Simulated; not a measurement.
**The Ta-Co system: small convex hull from a Python script**

Wanted for the Ta-Co system: a small convex hull.

Program: an electronic-structure code, driven from Python. Level of theory: DFT LDA, plane waves, PAW. These are calculated values, not measurements.

**The experiment to reproduce.**

From a printed reference work, data compilation, for a bulk crystal of Co at 293.15 K: lattice constant a 2.5071 Å.

The results are compared with them further down.

## Step 1: Starting point

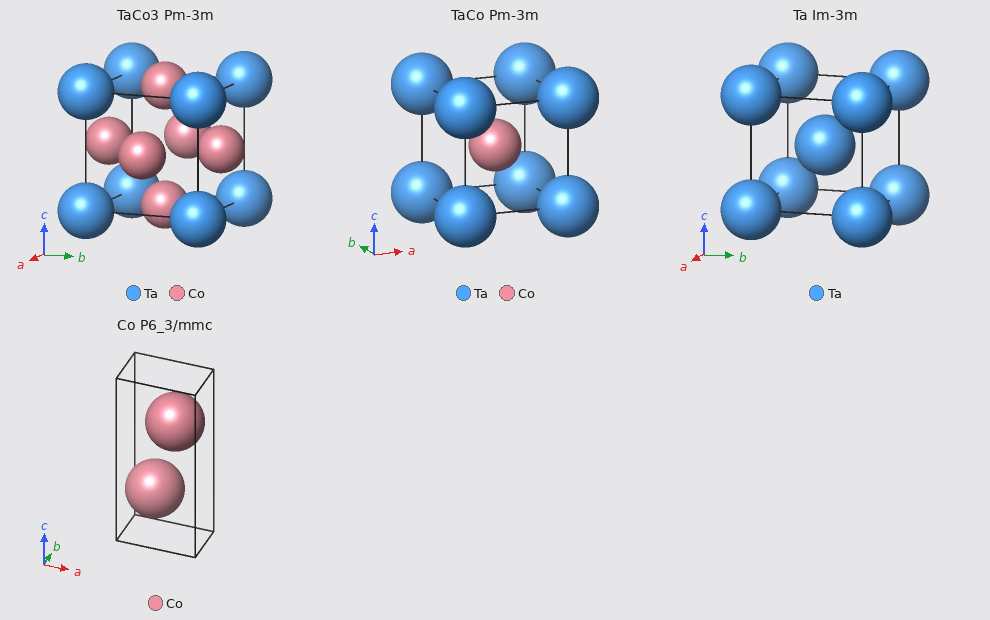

The starting structures, one conventional cell each, each at its own scale.

taco3_taco3_pm_3m.cif, read by the script:

```cif
data_TaCo3
_cell_length_a 3.670000
_cell_length_b 3.670000
_cell_length_c 3.670000
_cell_angle_alpha 90.00000
_cell_angle_beta 90.00000
_cell_angle_gamma 90.00000
_symmetry_space_group_name_H-M 'P 1'
_symmetry_Int_Tables_number 1
loop_
_symmetry_equiv_pos_as_xyz
'x, y, z'
loop_
_atom_site_label
_atom_site_type_symbol
_atom_site_fract_x
_atom_site_fract_y
_atom_site_fract_z
Ta1 Ta    0.000000    0.000000    0.000000
Co2 Co    0.000000    0.500000    0.500000
Co3 Co    0.500000    0.000000    0.500000
Co4 Co    0.500000    0.500000    0.000000
```

Input file taco3_taco_pm_3m.cif:

```cif
data_TaCo
_cell_length_a 3.068399
_cell_length_b 3.068399
_cell_length_c 3.068399
_cell_angle_alpha 90.00000
_cell_angle_beta 90.00000
_cell_angle_gamma 90.00000
_symmetry_space_group_name_H-M 'P 1'
_symmetry_Int_Tables_number 1
loop_
_symmetry_equiv_pos_as_xyz
'x, y, z'
loop_
_atom_site_label
_atom_site_type_symbol
_atom_site_fract_x
_atom_site_fract_y
_atom_site_fract_z
Ta1 Ta    0.000000    0.000000    0.000000
Co2 Co    0.500000    0.500000    0.500000
```

taco3_ta.cif, read by the script:

```cif
data_Ta
_cell_length_a 2.860101
_cell_length_b 2.860101
_cell_length_c 2.860101
_cell_angle_alpha 109.47122
_cell_angle_beta 109.47122
_cell_angle_gamma 109.47122
_symmetry_space_group_name_H-M 'P 1'
_symmetry_Int_Tables_number 1
loop_
_symmetry_equiv_pos_as_xyz
'x, y, z'
loop_
_atom_site_label
_atom_site_type_symbol
_atom_site_fract_x
_atom_site_fract_y
_atom_site_fract_z
Ta1 Ta    0.000000    0.000000    0.000000
```

taco3_co.vasp, read by the script:

```text
Co
1.0
   2.50740000    0.00000000    0.00000000
  -1.25370000    2.17147210    0.00000000
   0.00000000    0.00000000    4.06990000
Co
2
Direct
   0.33333333    0.66666667    0.25000000
   0.66666667    0.33333333    0.75000000
```

## Step 2: The code

The input, taco3_hull.py:

```python
# -*- coding: utf-8 -*-
from collections import Counter
import warnings

import dft as az
from ase.io import read
from pymatgen.analysis.phase_diagram import PDEntry, PhaseDiagram
from pymatgen.core import Composition
from tabulate import tabulate

POLARISED = {"TaCo3 Pm-3m", "TaCo Pm-3m", "Co"}


def ground_state(name, crystal):
    calc = (
        crystal.calculation()
        .functional(az.Functional.LDA)
        .scf(max_iterations=200, algorithm="direct_min")
        .basis(520)
        .kpoints(spacing=0.26)
        .occupations("fermi_dirac", width=0.05)
    )
    if name in POLARISED:
        calc = calc.spin("collinear")
    calc = calc.relax(force_tolerance=0.02, max_steps=60, cell=True)
    return calc.run(threads=1)


def counts(outcome):
    return Counter(site.symbol for site in outcome.lattice.sites)

warnings.simplefilter("ignore")

phases = {}
atoms = read("taco3_taco3_pm_3m.cif")
taco3_pm_3m = az.Crystal.from_ase(atoms).moments(Co=2.5)
phases["TaCo3 Pm-3m"] = taco3_pm_3m
atoms = read("taco3_taco_pm_3m.cif")
taco_pm_3m = az.Crystal.from_ase(atoms).moments(Co=2.5)
phases["TaCo Pm-3m"] = taco_pm_3m
atoms = read("taco3_ta.cif")
ta = az.Crystal.from_ase(atoms)
phases["Ta"] = ta
atoms = read("taco3_co.vasp", format="vasp")
co = az.Crystal.from_ase(atoms).moments(Co=2.5)
phases["Co"] = co

done = {}
for name, crystal in phases.items():
    done[name] = ground_state(name, crystal)
    print(f"{name}: {done[name].report['energy_sigma0_ev']:.4f} eV, {len(done[name].lattice.sites)} atoms")

entries = [PDEntry(Composition(dict(counts(o))), o.report["energy_sigma0_ev"], name=name) for name, o in done.items()]
diagram = PhaseDiagram(entries)
rows = [(e.name, e.composition.get_atomic_fraction("Co"), diagram.get_form_energy_per_atom(e), diagram.get_e_above_hull(e)) for e in entries]
rows.sort(key=lambda row: row[1])
print(tabulate(rows, headers=["phase", "x(Co)", "E_form (eV/atom)", "above hull (eV/atom)"], floatfmt=".4f", tablefmt="plain"))
print("on the hull of these phases:", ", ".join(row[0] for row in rows if row[3] < 1e-6))
```

## Step 3: What the engine is handed

The engine receives this input (first run):

```yaml
crystal:
  lattice:
    - [3.67, 0.0, 0.0]
    - [0.0, 3.67, 0.0]
    - [0.0, 0.0, 3.67]
  atoms:
    - { symbol: Ta, position: [0.0, 0.0, 0.0] }
    - { symbol: Co, position: [0.0, 0.5, 0.5] }
    - { symbol: Co, position: [0.5, 0.0, 0.5] }
    - { symbol: Co, position: [0.5, 0.5, 0.0] }
basis:
  ecutwfc: 520.0
kpoints:
  mp_grid:
    kspacing: 0.26
hamiltonian:
  xc: lda
magnetization:
  spin_polarized: true
  per_species:
    Co: 2.5
scf:
  max_iter: 200
  algorithm: direct_min
  occupations:
    method: fermi_dirac
    width: 0.05
relax:
  f_tol: 0.02
  max_steps: 60
  cell: {}
```

## Step 4: Launch

The run is started by

```sh
> python taco3_hull.py
```

Output:

```text
TaCo3 Pm-3m: -24872.2479 eV, 4 atoms
TaCo Pm-3m: -14745.6094 eV, 2 atoms
Ta: -9682.6189 eV, 1 atoms
Co: -10125.5402 eV, 2 atoms
phase          x(Co)    E_form (eV/atom)    above hull (eV/atom)
Ta            0.0000              0.0000                  0.0000
TaCo Pm-3m    0.5000             -0.1102                  0.1096
TaCo3 Pm-3m   0.7500             -0.3297                  0.0000
Co            1.0000              0.0000                  0.0000
on the hull of these phases: Ta, TaCo3 Pm-3m, Co
```

It took 7.7 min on 1 thread of Arm Neoverse V2, shared host; peak memory 0.75 GiB.

## Step 5: Run by run

The 4 runs, in the order started:

| run | system | space group at the end | spin polarised | energy (eV/atom) | from the elements (meV/atom) | final volume (Å³/atom) | pressure (GPa) | moment (μB/cell) | SCF cycles in all | CPU time (s) |
| --- | --- | --- | --- | --- | --- | --- | --- | --- | --- | --- |
| 1 | TaCo3 (4 atoms) | Pm-3m | yes | -6218.0620 | -329.7 | 11.24 | 0.01 | 0.00 | 50 | 210 |
| 2 | TaCo (2 atoms) | Pm-3m | yes | -7372.8047 | -110.2 | 13.47 | 0.01 | -0.39 | 59 | 110 |
| 3 | Ta (1 atom) | Im-3m | not set | -9682.6189 | 0.0 | 17.21 | 0.00 | 0.00 | 23 | 7.7 |
| 4 | Co (2 atoms) | P6_3/mmc | yes | -5062.7701 | 0.0 | 9.99 | 0.02 | 2.95 | 50 | 140 |

Energies are extrapolated to zero smearing width, as in the script. Totals carry meaning only in balanced differences at one level of theory.

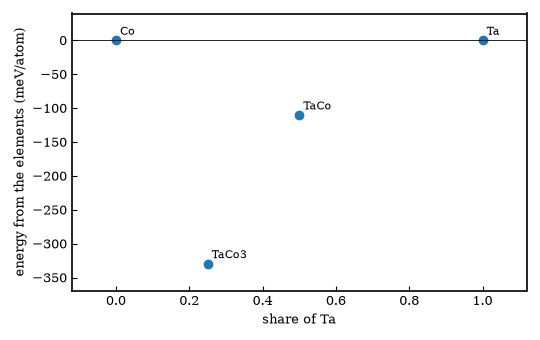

Energy from the elements against composition.

## Step 6: How the relaxation of run 2 went

The steps of the relaxation:

| step | energy from step 1 (eV/cell) | largest force component (eV/Å) | pressure (GPa) | volume (Å³) |
| --- | --- | --- | --- | --- |
| 1 | 0.0000 | 0.0000 | -15.63 | 28.89 |
| 2 | -0.0143 | 0.0000 | 18.16 | 25.32 |
| 3 | -0.1003 | 0.0000 | -1.71 | 27.12 |
| 4 | -0.1013 | 0.0000 | -0.15 | 26.96 |
| 5 | -0.1013 | 0.0000 | 0.00 | 26.94 |
| 6 | -0.1011 | 0.0000 | 0.01 | 26.94 |

Step 1 is the start. Step 6 repeats the geometry before it on a plane-wave basis chosen anew for that cell, so its energy need not be comparable with the rows above.

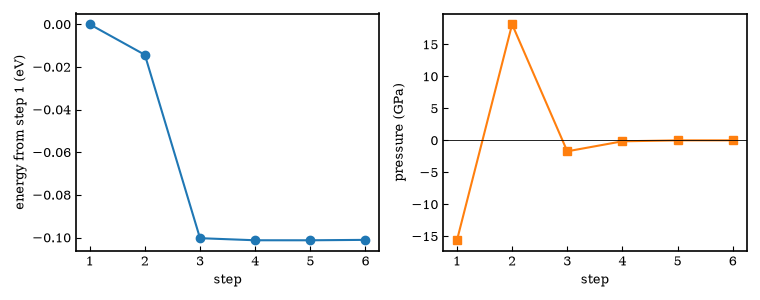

Energy and pressure along the relaxation.

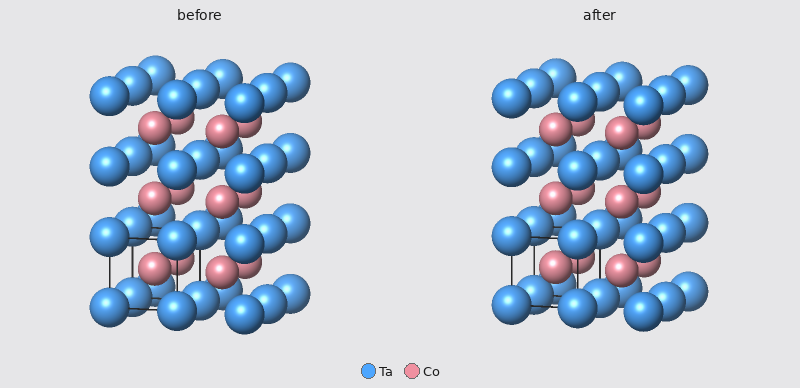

Before and after, at one scale. The change is too small to see at this scale.

|  | before | after | change |
| --- | --- | --- | --- |
| a (Å) | 3.068 | 2.998 | -2.3 % |
| b (Å) | 3.068 | 2.998 | -2.3 % |
| c (Å) | 3.068 | 2.998 | -2.3 % |
| volume (Å³/atom) | 14.44 | 13.47 | -6.7 % |
| shortest distance (Å) | 2.657 | 2.596 | -2.3 % |
| space group (0.01 Å) | Pm-3m | Pm-3m | same |

The run keeps the 48 symmetry operations of the start, so it could not have lowered the symmetry.

## Step 7: How the relaxation of run 4 went

Relaxation path:

| step | energy from step 1 (eV/cell) | largest force component (eV/Å) | pressure (GPa) | volume (Å³) |
| --- | --- | --- | --- | --- |
| 1 | 0.0000 | 0.0000 | -21.35 | 22.16 |
| 2 | -0.1307 | 0.0000 | -11.31 | 20.91 |
| 3 | -0.1619 | 0.0000 | 4.62 | 19.66 |
| 4 | -0.1662 | 0.0000 | -0.14 | 19.98 |
| 5 | -0.1663 | 0.0000 | 0.01 | 19.97 |
| 6 | -0.1664 | 0.0000 | 0.00 | 19.97 |
| 7 | -0.1659 | 0.0000 | 0.02 | 19.97 |

Step 1 is the start. Step 7 repeats the geometry before it on a plane-wave basis chosen anew for that cell, so its energy need not be comparable with the rows above.

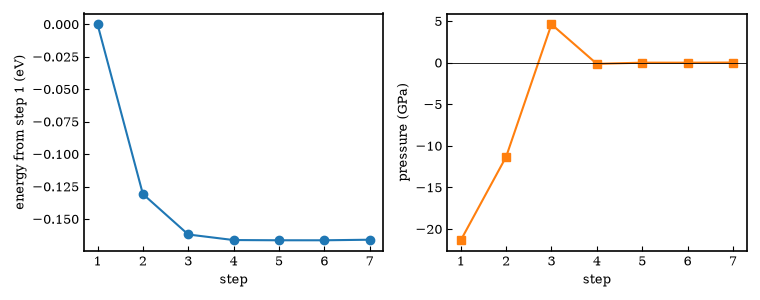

Energy and pressure along the relaxation.

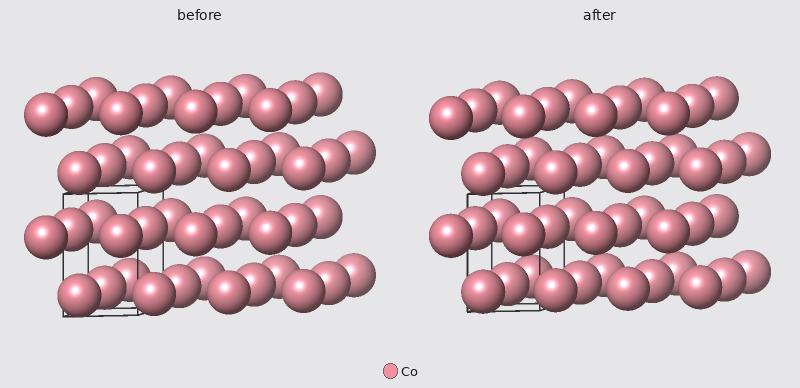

Before and after, at one scale.

|  | before | after | change |
| --- | --- | --- | --- |
| a (Å) | 2.507 | 2.428 | -3.2 % |
| b (Å) | 2.507 | 2.428 | -3.2 % |
| c (Å) | 4.070 | 3.911 | -3.9 % |
| volume (Å³/atom) | 11.08 | 9.99 | -9.9 % |
| shortest distance (Å) | 2.497 | 2.406 | -3.6 % |
| space group (0.01 Å) | P6_3/mmc | P6_3/mmc | same |

The run keeps the 24 symmetry operations of the start, so it could not have lowered the symmetry.

## Step 8: Results

| quantity | value |
| --- | --- |
| on the hull of these phases | Ta, TaCo3 Pm-3m, Co |
| runs compared | 4 |
| energy of TaCo3 (run 1) from the elements | -330 meV/atom |
| energy of TaCo (run 2) from the elements | -110 meV/atom |

In words: Among these few phases the hull runs through Ta, TaCo3 Pm-3m, Co; other phases, not tried, may lie lower. TaCo3 lies 330 meV/atom below its elements, the most of the cells tried. In run 2, the volume shrank by 6.7 % over 4 moves, and the space group stayed Pm-3m. Measured lattice constant a of Co: 2.5071 Å (293.15 K; a printed reference work, data compilation). This calculation gives 2.428 Å (-3.2 %). That is the cell relaxed with LDA, without thermal expansion or zero-point motion. In run 4, the volume shrank by 9.9 % over 5 moves, and the space group stayed P6_3/mmc. What to keep in mind:
- The SCF didn't keep the moments it started from (some shrank, vanished or turned); what is printed is the state reached.
- For the metals among these cells the mesh is coarse, so their volumes and pressures are rough.
- Spin-orbit coupling, which matters for elements this heavy, is left out.
- Differences under about 40 meV an atom lie within the error of mesh and functional, so such verdicts may flip; only the cells listed enter the hull.
- The script silences warnings, which a real study should read. The starting moments were not kept in at least one run, so it stands on a weaker or other magnetic state than the one typed.
